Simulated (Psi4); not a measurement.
**GaCl3 (gallium trichloride (monomer)): BP86/def2-TZVPD (density fitting, sweep point 7)**

Aim: the vertical electron affinity of GaCl3 (gallium trichloride (monomer)) at BP86/def2-TZVPD (density fitting, sweep point 7), from 2 runs. 

Program for the calculation: Psi4 1.11.

4 further runs of the same task are left out: 4 set aside as unsound or not needed. Runs told in other sessions of the task aren't counted.

**Experimental background.**

**Q: Which species do the values describe?**
A: They describe the GaCl$_3$ monomer in the gas, a planar molecule of $D_{3h}$ symmetry [2]. The vapour can also hold the chlorine-bridged dimer Ga$_2$Cl$_6$, whose bond lengths and frequencies are different and should not be compared with these.

**Q: How long is the Ga–Cl bond?**
A: Gas electron diffraction gives $2.110$ Å, a compiled value [2]. Vibrational averaging makes a diffraction distance of this kind slightly longer than the equilibrium bond length, and the more so in a hot vapour, so a calculated equilibrium length should come out somewhat shorter.

**Q: What are the vibrational frequencies?**
A: Compiled values for the gaseous monomer are $382\ \mathrm{cm^{-1}}$ for $\nu_1$ ($A_1'$), $145\ \mathrm{cm^{-1}}$ for $\nu_2$ ($A_2''$), $450\ \mathrm{cm^{-1}}$ for $\nu_3$ ($E'$) and $128\ \mathrm{cm^{-1}}$ for $\nu_4$ ($E'$) [3]. All four are old values, and that for $\nu_3$ appears to be rounded, so it is the loosest guide of the set. They are observed frequencies, not harmonic ones.

**Q: What does photoelectron spectroscopy show?**
A: Six bands are listed for the gas, with positions that are vertical ionisation energies. Four are assigned to chlorine $\pi$ orbitals, at $11.96$, $12.30$, $12.44$ and $13.20$ eV, and two to $\sigma$ bonding orbitals, at $13.96$ and $16.44$ eV [1]. The second and third bands lie only $0.14$ eV apart, so their order is a delicate matter for a calculation.

**Q: How closely should a calculation match these numbers?**
A: As compiled values, they suit a check of the general structure, the order of the modes and the pattern of ionisation energies, rather than a fine test of method.

Sources

[1] a printed reference work, on photoelectron spectra of gaseous metal halides and oxides
[2] a printed reference work, on gas-phase structures of small inorganic molecules
[3] a printed reference work, on vibrational frequencies of planar XY3 molecules and ions

The runs below aren't set against these values.

## Step 1: The structure to begin with

GaCl3 has 4 atoms, charge 0, and is taken as a singlet. As SMILES, `[Cl][Ga]([Cl])[Cl]`. The coordinates come from a PBE0-D4/def2-TZVP relaxation.

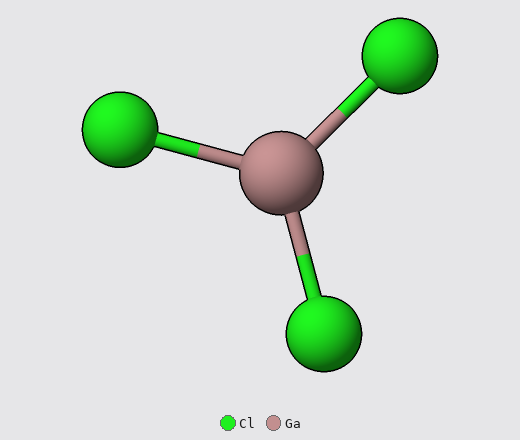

The structure, seen from a chosen angle (chlorine green, gallium pink).

## Step 2: The energy at BP86/def2-TZVPD (density fitting, sweep point 7)

Contents of cl3ga.in:

```
memory 1.6 GB

molecule mol {
  Cl     1.63782563     0.70184428     3.56685806
  Ga     0.02607822    -0.02853486    -0.00963760
  Cl    -0.17064227    -3.77000362    -1.38252363
  Cl    -1.38838178     2.98255474    -2.21305826
  units au
  symmetry c1
}

set {
  basis def2-TZVPD
  puream true
  scf_type df
  dft_radial_points 99
  dft_spherical_points 590
  d_convergence 1e-10
  e_convergence 1e-10
}

result, w = energy("bp86", return_wfn=True)
```

Started as:

```console
$ psi4 -n 1 cl3ga.in cl3ga.out
```

cl3ga.out:

```text
Psi4 1.11 release

   => Loading Basis Set <=

    Name: DEF2-TZVPD
    Role: ORBITAL
    Keyword: BASIS

         ---------------------------------------------------------
                                   SCF
                              RKS Reference
                        1 Threads,   1525 MiB Core
         ---------------------------------------------------------

  ==> Geometry <==

    Molecular point group: c1
    Full point group: C1

    Geometry (in Bohr), charge = 0, multiplicity = 1:

       Center              X                  Y                   Z               Mass
    ------------   -----------------  -----------------  -----------------  -----------------
         CL           1.611633365825     0.730379144023     3.576457645946    34.968852682000
         GA          -0.000114044175     0.000000004023    -0.000038014054    68.925573500000
         CL          -0.196834534175    -3.741468755977    -1.372924044054    34.968852682000
         CL          -1.414574044175     3.011089604023    -2.203458674054    34.968852682000

  Running in c1 symmetry.

  Rotational constants: A =      0.07208  B =      0.07208  C =      0.03604 [cm^-1]
  Rotational constants: A =   2161.04333  B =   2160.76319  C =   1080.45162 [MHz]
  Nuclear repulsion =  521.658164644787121

  Charge       = 0
  Multiplicity = 1
  Electrons    = 82
  Nalpha       = 41
  Nbeta        = 41

  ==> Algorithm <==

  SCF Algorithm Type is DF.
  DIIS enabled.
  MOM disabled.
  Fractional occupation disabled.
  Guess Type is SAD.
  Energy threshold   = 1.00e-10
  Density threshold  = 1.00e-10
  Integral threshold = 1.00e-12

  ==> Primary Basis <==

  Basis Set: DEF2-TZVPD
    Blend: DEF2-TZVPD
    Number of shells: 66
    Number of basis functions: 192
    Number of Cartesian functions: 218
    Spherical Harmonics?: true
    Max angular momentum: 3

  ==> DFT Potential <==

   => LibXC <=

    Version 7.1.2

   => Composite Functional: BP86 <=

    BP86 GGA Exchange-Correlation Functional

    Deriv               =              1
    GGA                 =           TRUE
    Meta                =          FALSE

    Exchange Hybrid     =          FALSE
    MP2 Hybrid          =          FALSE

   => Exchange Functionals <=

    1.0000     XC_GGA_X_B88

   => Correlation Functionals <=

    1.0000     XC_GGA_C_P86

   => LibXC Density Thresholds  <==

    XC_GGA_C_P86:  1.00E-15
    XC_GGA_X_B88:  1.00E-15

   => Molecular Quadrature <=

    Radial Scheme          =       TREUTLER
    Pruning Scheme         =           NONE
    Nuclear Scheme         =       TREUTLER

    Blocking Scheme        =         OCTREE
    BS radius alpha        =              1
    Pruning alpha          =              1
    Radial Points          =             99
    Spherical Points       =            590
    Total Points           =         225308
    Total Blocks           =           1814
    Max Points             =            256
    Max Functions          =            177
    Weights Tolerance      =       1.00E-15

   => Loading Basis Set <=

    Name: (DEF2-TZVPD AUX)
    Role: JKFIT
    Keyword: DF_BASIS_SCF

  ==> Integral Setup <==

  DFHelper Memory: AOs need 0.183 GiB; user supplied 0.263 GiB.
  SCF_SUBTYPE=INCORE selected. In-core MEM_DF algorithm will be used.
  Using in-core AOs.

  ==> MemDFJK: Density-Fitted J/K Matrices <==

    J tasked:                   Yes
    K tasked:                    No
    wK tasked:                   No
    Memory [MiB]:               269
    Algorithm:                 Core
    Schwarz Cutoff:           1E-12
    Mask sparsity (%):       4.7526
    Fitting Condition:        1E-10

   => Auxiliary Basis Set <=

  Basis Set: (DEF2-TZVPD AUX)
    Blend: DEF2-UNIVERSAL-JKFIT
    Number of shells: 174
    Number of basis functions: 650
    Number of Cartesian functions: 836
    Spherical Harmonics?: true
    Max angular momentum: 5

  Cached 100.0% of DFT collocation blocks in 0.854 [GiB].

  Minimum eigenvalue in the overlap matrix is 7.0817680957E-04.
  Reciprocal condition number of the overlap matrix is 1.0476809808E-04.
    Using symmetric orthogonalization.

  ==> Pre-Iterations <==

  SCF Guess: Superposition of Atomic Densities via on-the-fly atomic UHF (no occupation information).

   -------------------------
    Irrep   Nso     Nmo
   -------------------------
     A        192     192
   -------------------------
    Total     192     192
   -------------------------

  ==> Iterations <==

                           Total Energy        Delta E     RMS |[F,P]|

   @DF-RKS iter SAD: -3303.13324054891336   -3.30313e+03   0.00000e+00
   @DF-RKS iter   1: -3303.53205753599832   -3.98817e-01   1.87001e-02 DIIS/ADIIS
   @DF-RKS iter   2: -3237.48220306784333    6.60499e+01   5.27012e-02 DIIS/ADIIS
   @DF-RKS iter   3: -3305.91360793602598   -6.84314e+01   3.21383e-03 DIIS/ADIIS
   @DF-RKS iter   4: -3305.80681473550112    1.06793e-01   3.23715e-03 DIIS/ADIIS
   @DF-RKS iter   5: -3306.04676430566951   -2.39950e-01   1.06155e-03 DIIS/ADIIS
   @DF-RKS iter   6: -3306.05556121705695   -8.79691e-03   1.59323e-04 DIIS/ADIIS
   @DF-RKS iter   7: -3306.05570201828050   -1.40801e-04   1.05177e-04 DIIS/ADIIS
   @DF-RKS iter   8: -3306.05584243746671   -1.40419e-04   4.31216e-06 DIIS
   @DF-RKS iter   9: -3306.05584256778184   -1.30315e-07   2.65830e-06 DIIS
   @DF-RKS iter  10: -3306.05584286033218   -2.92550e-07   3.37053e-07 DIIS
   @DF-RKS iter  11: -3306.05584286234534   -2.01317e-09   6.46224e-08 DIIS
   @DF-RKS iter  12: -3306.05584286240719   -6.18456e-11   2.01836e-08 DIIS
   @DF-RKS iter  13: -3306.05584286241765   -1.04592e-11   1.33028e-09 DIIS
   @DF-RKS iter  14: -3306.05584286240310    1.45519e-11   4.09755e-10 DIIS
   @DF-RKS iter  15: -3306.05584286240628   -3.18323e-12   6.72724e-11 DIIS
  Energy and wave function converged.

  ==> Post-Iterations <==

   Electrons on quadrature grid:
      Ntotal   =   82.0000017274 ; deviation = 1.727e-06

    Orbital Energies [Eh]
    ---------------------

    Doubly Occupied:

       1A   -371.133210     2A   -100.735265     3A   -100.735259
       4A   -100.735252     5A    -45.428536     6A    -40.272561
       7A    -40.268587     8A    -40.268587     9A     -9.200678
      10A     -9.200661    11A     -9.200655    12A     -7.020923
      13A     -7.020920    14A     -7.020913    15A     -7.015135
      16A     -7.015133    17A     -7.015124    18A     -7.013997
      19A     -7.013996    20A     -7.013988    21A     -5.348910
      22A     -3.680690    23A     -3.672110    24A     -3.672110
      25A     -0.828030    26A     -0.824322    27A     -0.824320
      28A     -0.812053    29A     -0.812051    30A     -0.766812
      31A     -0.746661    32A     -0.746653    33A     -0.454880
      34A     -0.371961    35A     -0.371954    36A     -0.336629
      37A     -0.312294    38A     -0.312292    39A     -0.312020
      40A     -0.312014    41A     -0.300152

    Virtual:

      42A     -0.114842    43A     -0.091465    44A     -0.002386
      45A      0.006926    46A      0.006931    47A      0.032960
      48A      0.039391    49A      0.039395    50A      0.040464
      51A      0.057253    52A      0.057263    53A      0.058166
      54A      0.058169    55A      0.077243    56A      0.082590
      57A      0.082593    58A      0.088172    59A      0.125418
      60A      0.125426    61A      0.147286    62A      0.147287
      63A      0.167824    64A      0.188675    65A      0.188683
      66A      0.188895    67A      0.188900    68A      0.192416
      69A      0.196935    70A      0.204013    71A      0.204023
      72A      0.216164    73A      0.217518    74A      0.217522
      75A      0.224860    76A      0.249418    77A      0.278169
      78A      0.284655    79A      0.284661    80A      0.319288
      81A      0.323428    82A      0.323431    83A      0.389566
      84A      0.389570    85A      0.420873    86A      0.420877
      87A      0.447329    88A      0.478426    89A      0.482027
      90A      0.523891    91A      0.523894    92A      0.531444
      93A      0.531449    94A      0.547289    95A      0.547311
      96A      0.553363    97A      0.558141    98A      0.561273
      99A      0.576429   100A      0.576437   101A      0.576835
     102A      0.588085   103A      0.588086   104A      0.592413
     105A      0.600291   106A      0.600296   107A      0.692790
     108A      0.734148   109A      0.734150   110A      0.771826
     111A      0.771840   112A      0.875221   113A      0.875229
     114A      0.900870   115A      0.984269   116A      0.984278
     117A      1.002233   118A      1.002248   119A      1.031520
     120A      1.050234   121A      1.050260   122A      1.151970
     123A      1.151979   124A      1.152033   125A      1.205375
     126A      1.300971   127A      1.803796   128A      1.828110
     129A      1.828112   130A      1.836311   131A      1.836313
     132A      1.851683   133A      1.854022   134A      1.857561
     135A      1.861467   136A      1.861469   137A      1.866837
     138A      1.866840   139A      1.894382   140A      1.894388
     141A      1.913515   142A      1.968375   143A      1.982725
     144A      1.982731   145A      1.983086   146A      1.983290
     147A      1.984538   148A      1.984541   149A      2.023875
     150A      2.023882   151A      2.038897   152A      2.038919
     153A      2.060999   154A      2.128169   155A      2.140420
     156A      2.140457   157A      2.178165   158A      2.216972
     159A      2.216975   160A      2.231148   161A      2.245533
     162A      2.245538   163A      2.256756   164A      2.304005
     165A      2.304026   166A      2.360481   167A      2.360493
     168A      2.406759   169A      2.486592   170A      2.486604
     171A      2.586412   172A      2.586442   173A      2.627036
     174A      2.774168   175A      2.820728   176A      2.820764
     177A      3.147636   178A      4.153837   179A      4.153849
     180A      5.291681   181A     10.559902   182A     10.600860
     183A     10.600881   184A     10.650350   185A     10.663344
     186A     10.663358   187A     10.915964   188A     11.003296
     189A     11.003309   190A     24.768779   191A     24.768783
     192A     25.237469

    Final Occupation by Irrep:
              A
    DOCC [    41 ]
    NA   [    41 ]
    NB   [    41 ]

  @DF-RKS Final Energy: -3306.05584286240628

   => Energetics <=

    Nuclear Repulsion Energy =            521.6581646447871208
    One-Electron Energy =               -5630.0791516140698150
    Two-Electron Energy =                1962.6476016836847975
    DFT Exchange-Correlation Energy =    -160.2824575768090085
    Empirical Dispersion Energy =           0.0000000000000000
    VV10 Nonlocal Energy =                  0.0000000000000000
    Total Energy =                      -3306.0558428624062799

Computation Completed

Properties will be evaluated at   0.000000,   0.000000,   0.000000 [a0]

Properties computed using the SCF density matrix

 Multipole Moments:

 ------------------------------------------------------------------------------------
     Multipole            Electronic (a.u.)      Nuclear  (a.u.)        Total (a.u.)
 ------------------------------------------------------------------------------------

 L = 1.  Multiply by 2.5417464519 to convert [e a0] to [Debye]
 Dipole X            :         -0.0004279            0.0002860           -0.0001419
 Dipole Y            :         -0.0000198           -0.0000000           -0.0000198
 Dipole Z            :         -0.0001882            0.0000953           -0.0000928
 Magnitude           :                                                    0.0001707

 ------------------------------------------------------------------------------------

	total time  =         15 seconds =       0.25 minutes

    Psi4 run time: 0:00:15.64
```

It took 17 s on 1 thread of AMD EPYC 9R45 (Zen 5), shared host; peak memory 1.3 GiB.

[end of part 1 of 2]
